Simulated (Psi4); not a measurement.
**Cu2 (SMILES [Cu][Cu]) at wB97M-V/def2-SVPD**

Aim: the vertical singlet–triplet gap of Cu2 at wB97M-V/def2-SVPD, from 2 runs. 

The results are computed with Psi4 1.11.

15 further runs of the same task are left out: 15 that didn't finish.

**What is known from experiment.**

The values below describe the free Cu₂ molecule and are all taken from reference works. The spectroscopic constants refer to its ¹Σg⁺ ground state.

Supersonic beam spectroscopy, applied to dimers in a jet, gives a first ionisation potential of 7.894 ± 0.015 eV [2]. A second compilation lists 7.90 eV [1], the same within that uncertainty. The jet work also gives a harmonic stretching frequency of 266.1 cm⁻¹ [2]. Compiled spectroscopic data put ωe at 266.4 cm⁻¹ [6], while another value from gas-phase spectroscopy is 264.55 cm⁻¹ [3]. These three frequencies span just under 2 cm⁻¹.

Optical spectroscopy of the gas-phase dimer gives an equilibrium bond length of 2.220 Å [2]. A compiled distance of 4.19 a.u. [7] agrees with this to within 0.01 Å. Another compilation has 2.21 Å [6], slightly below the usual 2.22 Å and possibly truncated, so 2.220 Å is the better reference.

High-temperature mass spectrometry gives a dissociation energy D₀ of 2.04 eV, corrected to 0 K with partition functions [3]. Compiled bond energies of 46 kcal/mol [4] and 45 ± 2 kcal/mol [5] correspond to about 2.0 eV, and the mass-spectrometric result lies right at the upper limit of the range quoted for the latter. A well depth Dₑ calculated with fixed nuclei should be compared with D₀ only after subtracting the zero-point energy of the stretch, about 0.02 eV.

Thermochemical tables give a standard enthalpy of formation of 484.2 kJ/mol for the gaseous dimer [8]. This is measured from solid copper, so it combines the cost of vaporising two atoms with the energy regained when they bind, and is not itself a bond energy.

Sources

[1] a printed reference work, on ionic radii, ionisation potentials and electron affinities
[2] a printed reference work, on bond lengths and energies of transition metal dimers
[3] a printed reference work, on spectroscopic constants of transition-metal dimer molecules
[4] a printed reference work, on lone pairs, electronegativity and diatomic bond energies
[5] a printed reference work, on relativistic effects in heavy metal hydrides and dimers
[6] a printed reference work, on molecular orbitals and spectroscopic parameters of dimers
[7] a printed reference work, on real-space finite-difference calculations of diatomic molecules
[8] a printed reference work, on standard thermodynamic properties of inorganic substances

This is context; the session makes no direct comparison.

## (1) Starting point

The species is Cu2 (2 atoms), meant as a singlet with charge 0. SMILES: `[Cu][Cu]`. Geometry: the measured bond length.

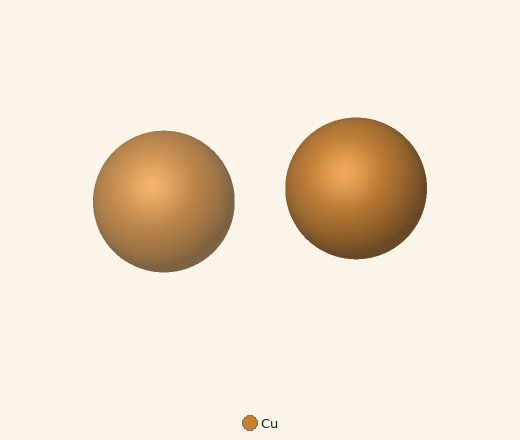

Viewed from a chosen angle; copper orange.

## (2) The energy at wB97M-V/def2-SVPD

cu2.xyz

```xyz
2
Cu2
Cu     0.000000     0.000000     0.000000
Cu     0.000000     0.000000     2.219700
```

calc.py

```python
import psi4

psi4.set_memory(1600000000)
psi4.set_num_threads(1)
psi4.set_output_file('run.log', False)

with open('cu2.xyz') as f:
    atoms = ''.join(f.readlines()[2:])
mol = psi4.geometry('0 1\n' + atoms + 'symmetry c1\nno_reorient\nno_com')

psi4.set_options({
    'basis': 'def2-SVPD',
    'reference': 'rks',
    'puream': True,
    'e_convergence': 1e-09,
    'd_convergence': 1e-08,
    'scf_type': 'pk',
    'dft_radial_points': 99,
    'dft_spherical_points': 590,
})

e_tot, wfn = psi4.energy('wb97m-v', molecule=mol, return_wfn=True)
print(f'total energy {e_tot:.8f} hartree = {e_tot * 27.211386:.5f} eV')
for k, v in sorted(psi4.core.scalar_variables().items()):
    print(f'{k:45s} {v:18.10f}')
```

On the command line:

```sh
python calc.py
```

run.log:

```text
[...]
  Running in c1 symmetry.
[...]
  Nuclear repulsion =  200.494676836270656
[...]
  Multiplicity = 1
[...]
  Nalpha       = 29
  Nbeta        = 29
[...]
    Number of basis functions: 68
[...]
   @RKS iter   1: -3276.35248237418000   -1.90642e+00   4.27910e-02 ADIIS/DIIS
[...]
   @RKS iter  14: -3280.36511397557933   -6.82121e-12   3.53146e-09 DIIS
[...]
    Orbital Energies [Eh]
    ---------------------
    Doubly Occupied:
       1A   -323.512625     2A   -323.512595     3A    -39.026452
       4A    -39.026433     5A    -34.142639     6A    -34.142636
       7A    -34.141110     8A    -34.141110     9A    -34.141090
      10A    -34.141090    11A     -4.391199    12A     -4.390570
      13A     -2.863393    14A     -2.857878    15A     -2.854418
      16A     -2.854418    17A     -2.853982    18A     -2.853982
      19A     -0.359384    20A     -0.346872    21A     -0.346872
      22A     -0.326204    23A     -0.326203    24A     -0.319635
      25A     -0.319633    26A     -0.310003    27A     -0.310003
      28A     -0.305439    29A     -0.261302
[...]
  @RKS Final Energy: -3280.36511397557933
   => Energetics <=
    Nuclear Repulsion Energy =            200.4946768362706564
    One-Electron Energy =               -4976.9640022185940325
    Two-Electron Energy =                1602.6181049219260331
    DFT Exchange-Correlation Energy =    -106.7590647306656422
    Empirical Dispersion Energy =           0.0000000000000000
    VV10 Nonlocal Energy =                  0.2451712154837503
    Total Energy =                      -3280.3651139755793338
[...]
 Multipole Moments:
 ------------------------------------------------------------------------------------
     Multipole            Electronic (a.u.)      Nuclear  (a.u.)        Total (a.u.)
 ------------------------------------------------------------------------------------
 L = 1.  Multiply by 2.5417464519 to convert [e a0] to [Debye]
 Dipole X            :          0.0000000            0.0000000            0.0000000
 Dipole Y            :         -0.0000000            0.0000000           -0.0000000
 Dipole Z            :       -121.6441273          121.6441273            0.0000000
 Magnitude           :                                                    0.0000000
[...]
```

On the terminal:

```text
total energy -3280.36511398 hartree = -89263.28134 eV
CURRENT ENERGY                                  -3280.3651139756
CURRENT REFERENCE ENERGY                        -3280.3651139756
DD SOLVATION ENERGY                                 0.0000000000
DFT FUNCTIONAL TOTAL ENERGY                     -3280.3651139756
DFT TOTAL ENERGY                                -3280.3651139756
DFT VV10 ENERGY                                     0.2451712155
DFT XC ENERGY                                    -106.7590647307
GRID ELECTRONS ALPHA                               29.0000002061
GRID ELECTRONS BETA                                29.0000002061
GRID ELECTRONS TOTAL                               58.0000004122
NUCLEAR REPULSION ENERGY                          200.4946768363
ONE-ELECTRON ENERGY                             -4976.9640022186
PCM POLARIZATION ENERGY                             0.0000000000
PE ENERGY                                           0.0000000000
SCF ITERATION ENERGY                            -3280.3651139756
SCF ITERATIONS                                     14.0000000000
SCF TOTAL ENERGY                                -3280.3651139756
TWO-ELECTRON ENERGY                              1602.6181049219
XC GRID RADIAL POINTS                              99.0000000000
XC GRID SPHERICAL POINTS                          590.0000000000
XC GRID TOTAL POINTS                           109916.0000000000
```

Run time: 11 s. Hardware: 1 thread of Intel Xeon Platinum 8488C (Sapphire Rapids), shared host; peak memory 0.67 GiB.

## (3) The triplet

run.py

```python
import numpy as np
from ase.calculators.psi4 import Psi4
from ase import Atoms

a = Atoms(['Cu', 'Cu'], positions=[
    [0.000000, 0.000000, 0.000000],
    [0.000000, 0.000000, 2.219700],
])
calc = Psi4(atoms=a, method='wb97m-v', basis='def2-SVPD', memory='1600MB', num_threads=1, charge=0, multiplicity=3, label='psi4-calc', reference='uks')
calc.psi4.set_options({'puream': True, 'e_convergence': 1e-09, 'd_convergence': 1e-08, 'scf_type': 'pk', 'dft_radial_points': 99, 'dft_spherical_points': 590, 'maxiter': 100})
a.calc = calc

print(f'energy: {a.get_potential_energy():.6f} eV')
```

On the command line:

```sh
python run.py
```

psi4-calc.dat:

```text
[...]
  Running in c1 symmetry.
[...]
  Nuclear repulsion =  200.494676836270656
[...]
  Multiplicity = 3
[...]
  Nalpha       = 30
  Nbeta        = 28
[...]
    Number of basis functions: 68
[...]
   @UKS iter   1: -3276.38875588712108   -1.94269e+00   4.22485e-02 DIIS/ADIIS
[...]
   @UKS iter  16: -3280.28609960271297    9.09495e-13   5.14744e-09 DIIS
[...]
   @S^2 Observed:                2.003479928E+00
[...]
    Orbital Energies [Eh]
    ---------------------
    Alpha Occupied:
       1A   -323.554779     2A   -323.554750     3A    -39.068683
       4A    -39.068664     5A    -34.186688     6A    -34.186683
       7A    -34.182223     8A    -34.182223     9A    -34.182201
      10A    -34.182201    11A     -4.434284    12A     -4.433615
      13A     -2.907726    14A     -2.902217    15A     -2.896523
      16A     -2.896523    17A     -2.896081    18A     -2.896081
      19A     -0.410848    20A     -0.391576    21A     -0.391576
      22A     -0.369180    23A     -0.369178    24A     -0.362288
      25A     -0.362286    26A     -0.350395    27A     -0.350395
      28A     -0.349990    29A     -0.325386    30A     -0.194650
    Alpha Virtual:
[...]
  @UKS Final Energy: -3280.28609960271297
   => Energetics <=
    Nuclear Repulsion Energy =            200.4946768362706564
    One-Electron Energy =               -4974.5441951207931197
    Two-Electron Energy =                1600.2406511606238837
    DFT Exchange-Correlation Energy =    -106.7226732229582211
    Empirical Dispersion Energy =           0.0000000000000000
    VV10 Nonlocal Energy =                  0.2454407441437561
    Total Energy =                      -3280.2860996027129659
[...]
 Multipole Moments:
 ------------------------------------------------------------------------------------
     Multipole            Electronic (a.u.)      Nuclear  (a.u.)        Total (a.u.)
 ------------------------------------------------------------------------------------
 L = 1.  Multiply by 2.5417464519 to convert [e a0] to [Debye]
 Dipole X            :          0.0000000            0.0000000            0.0000000
 Dipole Y            :          0.0000000            0.0000000            0.0000000
 Dipole Z            :          0.0000004            0.0000000            0.0000004
 Magnitude           :                                                    0.0000004
[...]
```

Standard output:

```text
energy: -89261.131327 eV
```

Wall time 17 s (1 thread of Intel Xeon Platinum 8488C (Sapphire Rapids), shared host); peak memory 0.71 GiB.

## (4) Results

At wB97M-V/def2-SVPD:

```
                                        quantity           value
                           singlet: total energy  -3280.36511 Eh
                          singlet: dipole moment          0.00 D
                            singlet: HOMO energy        -7.11 eV
                            singlet: LUMO energy        -0.32 eV
                          singlet: HOMO–LUMO gap         6.79 eV
                           triplet: total energy  -3280.28610 Eh
                          triplet: dipole moment          0.00 D
     triplet: HOMO energy (highest over α and β)        -5.30 eV
      triplet: LUMO energy (lowest over α and β)        -2.17 eV
                                   triplet: ⟨S²⟩           2.003
vertical energy of the triplet above the singlet        2.150 eV
```

**Reading.** At this shape the triplet lies 2.15 eV (207 kJ/mol) above the singlet.
